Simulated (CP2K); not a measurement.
# HF-D4/3-21G (ngrids 4) run of CH6Si (methylsilane)

Aim: the energy difference between two shapes of CH6Si (methylsilane) at HF-D4/3-21G (ngrids 4), from 2 runs. 

Program for the calculation: CP2K 2026.2.

3 further runs of the same task are left out: 1 that didn't finish, 2 set aside as unsound or not needed. Runs told in other sessions of the task aren't counted.

**What is known from experiment.**

Methylsilane is a symmetric rotor whose threefold axis runs along the C–Si bond. A compilation of rotational spectroscopy gives the rotational constant B, perpendicular to that axis, as 10968.96 MHz [5]. The compiled C–Si bond length is 1.867 Å [4], and the compiled electric dipole moment of the gas-phase molecule is 0.735 D [1].

The gas-phase heat of formation from the elements is listed as −8.0 kcal/mol, a compiled experimental value [3]. For breaking one Si–H bond to give CH₃SiH₂ and H, a reference work lists an enthalpy of 374.9 kJ/mol at 298 K [6]; this is an older value, and later work puts it higher. Zero-point energy, only partly offset by thermal terms, places this enthalpy roughly 20 kJ/mol below the static bond energy.

Fragmentation on ionization was studied in the gas phase by electron impact with the retarding potential difference method. The compiled appearance energies are 11.45 ± 0.05 eV for CH₄Si⁺, formed with loss of H₂, 11.80 ± 0.05 eV for CH₅Si⁺, formed with loss of H, and 14.05 ± 0.05 eV for CH₃Si⁺, formed with loss of H₂ and H [2]. Among these three channels, loss of H₂ thus opens first, 0.35 eV below loss of a hydrogen atom. These energies are onsets of ion formation, not adiabatic reaction energies.

Sources

[1] a printed reference work, on gas-phase electric dipole moments of small molecules
[2] a printed reference work, on ionization and appearance potentials of silicon compounds
[3] a printed reference work, on calculated and experimental heats of formation of molecules
[4] a printed reference work, on pi bonding and geometry of small molecules
[5] a printed reference work, on rotational energy levels of symmetric rotor molecules
[6] a printed reference work, on bond dissociation energies of polyatomic molecules

The runs below aren't set against these values.

## 1. The system as given

CH6Si has 8 atoms, charge 0, and is taken as a singlet. SMILES: `C[SiH3]`. The shape is that of a PBE0-D4/def2-TZVP optimisation.

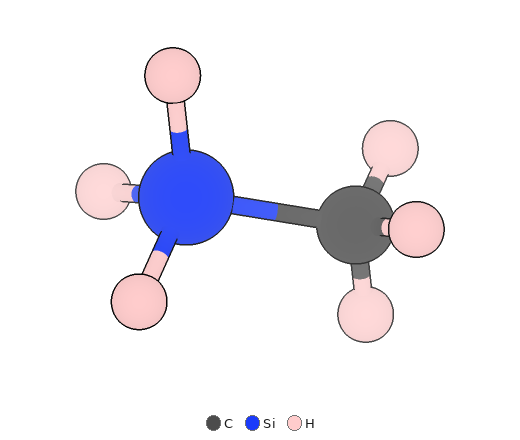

The structure, seen from a chosen angle (carbon dark grey, silicon blue, hydrogen pink).

## 2. The charge distribution at HF-D4/3-21G (ngrids 4)

Contents of calc.inp:

```
&GLOBAL
 PROJECT_NAME calc
 RUN_TYPE ENERGY_FORCE
 PRINT_LEVEL MEDIUM
&END GLOBAL

&FORCE_EVAL
 METHOD Quickstep
 &DFT
  BASIS_SET_FILE_NAME ./3_21g.basis
  POTENTIAL_FILE_NAME POTENTIAL
  CHARGE 0
  MULTIPLICITY 1
  ! Quickstep
  &QS
   METHOD GAPW
   EPS_DEFAULT 1.0E-10
  &END QS
  ! plane-wave cutoff in Ry
  &MGRID
   CUTOFF 280
   REL_CUTOFF 40
   NGRIDS 4
  &END MGRID
  &POISSON
   PERIODIC NONE
   POISSON_SOLVER MULTIPOLE
  &END POISSON
  &SCF
   SCF_GUESS ATOMIC
   EPS_SCF 1.0E-07
   MAX_SCF 30
   &OT ON
    MINIMIZER DIIS
    PRECONDITIONER FULL_ALL
   &END OT
   &OUTER_SCF
    EPS_SCF 1.0E-07
    MAX_SCF 8
   &END OUTER_SCF
  &END SCF
  &XC
   &XC_FUNCTIONAL NONE
   &END XC_FUNCTIONAL
   &HF
    FRACTION 1
    &SCREENING
     EPS_SCHWARZ 1.0E-09
     SCREEN_ON_INITIAL_P F
    &END SCREENING
    &INTERACTION_POTENTIAL
     POTENTIAL_TYPE COULOMB
    &END INTERACTION_POTENTIAL
    &MEMORY
     MAX_MEMORY 1050
    &END MEMORY
   &END HF
   &VDW_POTENTIAL
    POTENTIAL_TYPE PAIR_POTENTIAL
    &PAIR_POTENTIAL
     TYPE DFTD4
     REFERENCE_FUNCTIONAL HF
    &END PAIR_POTENTIAL
   &END VDW_POTENTIAL
  &END XC
  ! extra output
  &PRINT
   &MOMENTS
    PERIODIC F
    REFERENCE COM
    MAX_MOMENT 1
   &END MOMENTS
   &MO_CUBES
    NLUMO 5
    NHOMO -1
    WRITE_CUBE F
   &END MO_CUBES
   &HIRSHFELD OFF
   &END HIRSHFELD
   &MO_MOLDEN ON
    NDIGITS 8
    NLUMO 5
   &END MO_MOLDEN
   &EEQ_CHARGES ON
   &END EEQ_CHARGES
  &END PRINT
 &END DFT
 &SUBSYS
  ! box in angstrom
  &CELL
   ABC [angstrom] 9.8 9.9 10.4
   PERIODIC NONE
  &END CELL
  &COORD
   C      4.535955     5.365985     4.186905
   Si     4.879875     4.911695     5.968705
   H      3.476985     5.238755     3.951625
   H      5.112925     4.734825     3.507405
   H      4.804055     6.406965     3.993345
   H      4.092495     5.772465     6.892595
   H      6.323015     5.086235     6.287075
   H      4.514345     3.493035     6.229985
  &END COORD
  &KIND C
   BASIS_SET 3-21G
   POTENTIAL ALL
  &END KIND
  &KIND Si
   BASIS_SET 3-21G
   POTENTIAL ALL
  &END KIND
  &KIND H
   BASIS_SET 3-21G
   POTENTIAL ALL
  &END KIND
 &END SUBSYS
 &PRINT
  &FORCES ON
  &END FORCES
 &END PRINT
&END FORCE_EVAL
```

Command:

```console
$ OMP_NUM_THREADS=1 cp2k.psmp -i calc.inp -o calc.out
```

The program printed:

```text
CP2K| version string:                                       CP2K version 2026.2
[...]
 GLOBAL| Method name                                                        CP2K
[...]
 GLOBAL| Run type                                                   ENERGY_FORCE
[...]
 DFT| Spin restricted Kohn-Sham (RKS) calculation                            RKS
 DFT| Multiplicity                                                             1
[...]
 DFT| Charge                                                                   0
[...]
 QS| Method:                                                                GAPW
[...]
 QS| Density cutoff [a.u.]:                                                140.0
[...]
 QS| Relative density cutoff [a.u.]:                                        20.0
[...]
                             - Atoms:                                          8
[...]
                             - Spherical basis functions:                     34
[...]
 Number of electrons:                                                         26
[...]
     1 OT DIIS     0.15E+00    0.5     0.34282587      -322.5445015854 -3.23E+02
[...]
    23 OT DIIS     0.15E+00    0.2     0.00000006      -328.5409345495 -1.00E-11
  *** SCF run converged in    23 steps ***
[...]
  Overlap energy of the core charge distribution:               0.00000258111165
  Self energy of the core charge distribution:               -163.23599761699512
  Core Hamiltonian energy:                                   -164.54241272943116
  Hartree energy:                                              49.08525511229163
  Exchange-correlation energy:                                  0.00000000000000
  Hartree-Fock Exchange energy:                               -27.59509798870204
  Dispersion energy:                                           -0.01455191482715
[...]
                     Mulliken Population Analysis
 #  Atom  Element  Kind  Atomic population                           Net charge
       1     C        1          7.065027                             -1.065027
       2     Si       2         13.010493                              0.989507
       3     H        3          0.774658                              0.225342
       4     H        3          0.774640                              0.225360
       5     H        3          0.774653                              0.225347
       6     H        3          1.200305                             -0.200305
       7     H        3          1.200097                             -0.200097
       8     H        3          1.200127                             -0.200127
 # Total charge                             26.000000                 -0.000000
[...]
  Dipole moment [Debye]
    X= -0.1281447E+00 Y=  0.1698293E+00 Z= -0.6706172E+00  Total=      0.7035556
[...]
 HOMO - LUMO gap [eV] :   17.244367
[...]
 ENERGY| Total FORCE_EVAL ( QS ) energy [hartree]           -328.540934549515725
 FORCES| Atomic forces [hartree/bohr]
 FORCES|   Atom     x               y               z               |f|
 FORCES|      1 -3.52882710E-03  4.75332554E-03 -1.84371816E-02   1.93643071E-02
 FORCES|      2  2.73319803E-03 -3.87310619E-03  1.45656850E-02   1.53176533E-02
 FORCES|      3  5.29554092E-03  8.23921117E-04  4.02380557E-04   5.37433807E-03
 FORCES|      4 -3.07822146E-03  3.39283839E-03  2.70428864E-03   5.31977225E-03
 FORCES|      5 -1.53019138E-03 -5.22280614E-03  1.89141900E-04   5.44563718E-03
 FORCES|      6 -1.65882502E-04  1.80397227E-04  2.45485782E-04   3.46876683E-04
 FORCES|      7  2.23361672E-04  5.35259605E-05  2.08995110E-04   3.10538920E-04
 FORCES|      8 -1.85128509E-05 -1.63035023E-04  1.30784964E-04   2.09828147E-04
 FORCES| Sum    -6.95346861E-05 -5.49391098E-05  9.58029665E-06
 FORCES| Total atomic force                                       8.91356295E-05
[...]
```

Run time: 7.5 s. Hardware: 1 thread of Arm Neoverse V2, shared host; peak memory 0.5 GiB.

Atomic charges (e):

```tsv
atom	Mulliken
C1	-1.065
Si2	+0.990
H3	+0.225
H4	+0.225
H5	+0.225
H6	-0.200
H7	-0.200
H8	-0.200
```

## 3. The distorted shape

Contents of job.inp:

```
&GLOBAL
 PROJECT_NAME job
 RUN_TYPE ENERGY_FORCE
 PRINT_LEVEL MEDIUM
&END GLOBAL

&FORCE_EVAL
 METHOD Quickstep
 &DFT
  BASIS_SET_FILE_NAME ./3_21g.basis
  POTENTIAL_FILE_NAME POTENTIAL
  CHARGE 0
  MULTIPLICITY 1
  &QS
   METHOD GAPW
   EPS_DEFAULT 1.0E-10
  &END QS
  &MGRID
   CUTOFF 280
   REL_CUTOFF 40
   NGRIDS 4
  &END MGRID
  &POISSON
   PERIODIC NONE
   POISSON_SOLVER MULTIPOLE
  &END POISSON
  &SCF
   SCF_GUESS ATOMIC
   EPS_SCF 1.0E-07
   MAX_SCF 30
   &OT ON
    MINIMIZER DIIS
    PRECONDITIONER FULL_ALL
   &END OT
   &OUTER_SCF
    EPS_SCF 1.0E-07
    MAX_SCF 8
   &END OUTER_SCF
  &END SCF
  &XC
   &XC_FUNCTIONAL NONE
   &END XC_FUNCTIONAL
   &HF
    FRACTION 1
    &SCREENING
     EPS_SCHWARZ 1.0E-09
     SCREEN_ON_INITIAL_P F
    &END SCREENING
    &INTERACTION_POTENTIAL
     POTENTIAL_TYPE COULOMB
    &END INTERACTION_POTENTIAL
    &MEMORY
     MAX_MEMORY 1050
    &END MEMORY
   &END HF
   &VDW_POTENTIAL
    POTENTIAL_TYPE PAIR_POTENTIAL
    &PAIR_POTENTIAL
     TYPE DFTD4
     REFERENCE_FUNCTIONAL HF
    &END PAIR_POTENTIAL
   &END VDW_POTENTIAL
  &END XC
  &PRINT
   &MOMENTS
    PERIODIC F
    REFERENCE COM
    MAX_MOMENT 1
   &END MOMENTS
   &MO_CUBES
    NLUMO 5
    NHOMO -1
    WRITE_CUBE F
   &END MO_CUBES
   &HIRSHFELD OFF
   &END HIRSHFELD
   &MO_MOLDEN ON
    NDIGITS 8
    NLUMO 5
   &END MO_MOLDEN
   &EEQ_CHARGES ON
   &END EEQ_CHARGES
  &END PRINT
 &END DFT
 &SUBSYS
  &CELL
   ABC [angstrom] 9.8 9.7 10.5
   PERIODIC NONE
  &END CELL
  &COORD
   C      4.657456     5.363350     4.488311
   Si     4.920474     4.754052     5.991665
   H      3.513453     5.170334     4.008337
   H      5.147613     4.615784     3.486012
   H      4.882533     6.217247     4.070378
   H      4.229604     5.773604     7.013988
   H      6.286547     4.773856     6.370788
   H      4.687538     3.482752     6.295767
  &END COORD
  &KIND C
   BASIS_SET 3-21G
   POTENTIAL ALL
  &END KIND
  &KIND Si
   BASIS_SET 3-21G
   POTENTIAL ALL
  &END KIND
  &KIND H
   BASIS_SET 3-21G
   POTENTIAL ALL
  &END KIND
 &END SUBSYS
 &PRINT
  &FORCES ON
  &END FORCES
 &END PRINT
&END FORCE_EVAL
```

Command:

```console
$ OMP_NUM_THREADS=1 cp2k.psmp job.inp > job.out
```

The program printed:

```text
CP2K| version string:                                       CP2K version 2026.2
[...]
 GLOBAL| Method name                                                        CP2K
[...]
 GLOBAL| Run type                                                   ENERGY_FORCE
[...]
 DFT| Spin restricted Kohn-Sham (RKS) calculation                            RKS
 DFT| Multiplicity                                                             1
[...]
 DFT| Charge                                                                   0
[...]
 QS| Method:                                                                GAPW
[...]
 QS| Density cutoff [a.u.]:                                                140.0
[...]
 QS| Relative density cutoff [a.u.]:                                        20.0
[...]
                             - Atoms:                                          8
[...]
                             - Spherical basis functions:                     34
[...]
 Number of electrons:                                                         26
[...]
     1 OT DIIS     0.15E+00    0.5     0.28662909      -323.5085467237 -3.24E+02
[...]
    26 OT DIIS     0.15E+00    0.2     0.00000003      -328.4227722393  7.22E-12
  *** SCF run converged in    26 steps ***
[...]
  Overlap energy of the core charge distribution:               0.00001650154135
  Self energy of the core charge distribution:               -163.23599761699512
  Core Hamiltonian energy:                                   -164.40706879530867
  Hartree energy:                                              49.00692766538187
  Exchange-correlation energy:                                  0.00000000000000
  Hartree-Fock Exchange energy:                               -27.61927599988606
  Dispersion energy:                                           -0.01576200683142
[...]
                     Mulliken Population Analysis
 #  Atom  Element  Kind  Atomic population                           Net charge
       1     C        1          7.125294                             -1.125294
       2     Si       2         12.915423                              1.084577
       3     H        3          0.799582                              0.200418
       4     H        3          0.843889                              0.156111
       5     H        3          0.697328                              0.302672
       6     H        3          1.187812                             -0.187812
       7     H        3          1.215450                             -0.215450
       8     H        3          1.215220                             -0.215220
 # Total charge                             26.000000                  0.000000
[...]
  Dipole moment [Debye]
    X= -0.5089479E+00 Y= -0.2678411E+00 Z= -0.1706739E+01  Total=      1.8010340
[...]
 HOMO - LUMO gap [eV] :   16.301685
[...]
 ENERGY| Total FORCE_EVAL ( QS ) energy [hartree]           -328.422772239258961
 FORCES| Atomic forces [hartree/bohr]
 FORCES|   Atom     x               y               z               |f|
 FORCES|      1 -9.65685857E-02 -1.02356495E-01 -2.40534474E-01   2.78673962E-01
 FORCES|      2  2.15133945E-02  4.82775879E-02  1.51072353E-01   1.60051265E-01
 FORCES|      3  5.19062849E-02  1.41321905E-02  4.04141522E-02   6.72851017E-02
 FORCES|      4 -1.50973156E-02  3.29366767E-02  6.50400273E-02   7.44510494E-02
 FORCES|      5  2.84157893E-02  9.91356971E-02 -1.78214625E-02   1.04656333E-01
 FORCES|      6  8.09593262E-03 -2.33137892E-02 -1.36018066E-02   2.81795322E-02
 FORCES|      7  3.43681575E-02  8.68662096E-03  5.51728730E-03   3.58757312E-02
 FORCES|      8 -3.25773177E-02 -7.74127277E-02  9.81829928E-03   8.45601031E-02
 FORCES| Sum     5.63398141E-05  8.57615515E-05 -9.56244394E-05
 FORCES| Total atomic force                                       1.40261369E-04
[...]
```

Wall time 7.8 s (1 thread of Arm Neoverse V2, shared host); peak memory 0.5 GiB.

Atomic charges (e):

```tsv
atom	Mulliken
C1	-1.125
Si2	+1.085
H3	+0.200
H4	+0.156
H5	+0.303
H6	-0.188
H7	-0.215
H8	-0.215
```

## 4. Outcome

At HF-D4/3-21G (ngrids 4):

| quantity | value |
| --- | --- |
| first shape: total energy | -328.54093 Eh |
| first shape: dipole moment | 0.70 D |
| first shape: HOMO energy | -12.40 eV |
| first shape: LUMO energy | 4.85 eV |
| first shape: HOMO–LUMO gap | 17.24 eV |
| first shape: dispersion energy | -38.21 kJ/mol |
| first shape: largest force on an atom | 0.996 eV/Å |
| distorted shape: total energy | -328.42277 Eh |
| distorted shape: dipole moment | 1.80 D |
| distorted shape: HOMO energy | -11.30 eV |
| distorted shape: LUMO energy | 5.00 eV |
| distorted shape: HOMO–LUMO gap | 16.30 eV |
| distorted shape: dispersion energy | -41.38 kJ/mol |
| distorted shape: largest force on an atom | 14.330 eV/Å |
| energy change with the atoms displaced | 3.215 eV |

**Reading.** With the atoms displaced the energy rises by 3.22 eV (310 kJ/mol). The first shape isn't relaxed at this level, so the change isn't measured from a minimum. The largest force (first shape) is 1.00 eV/Å: the shape isn't a stationary point for this species at this level.
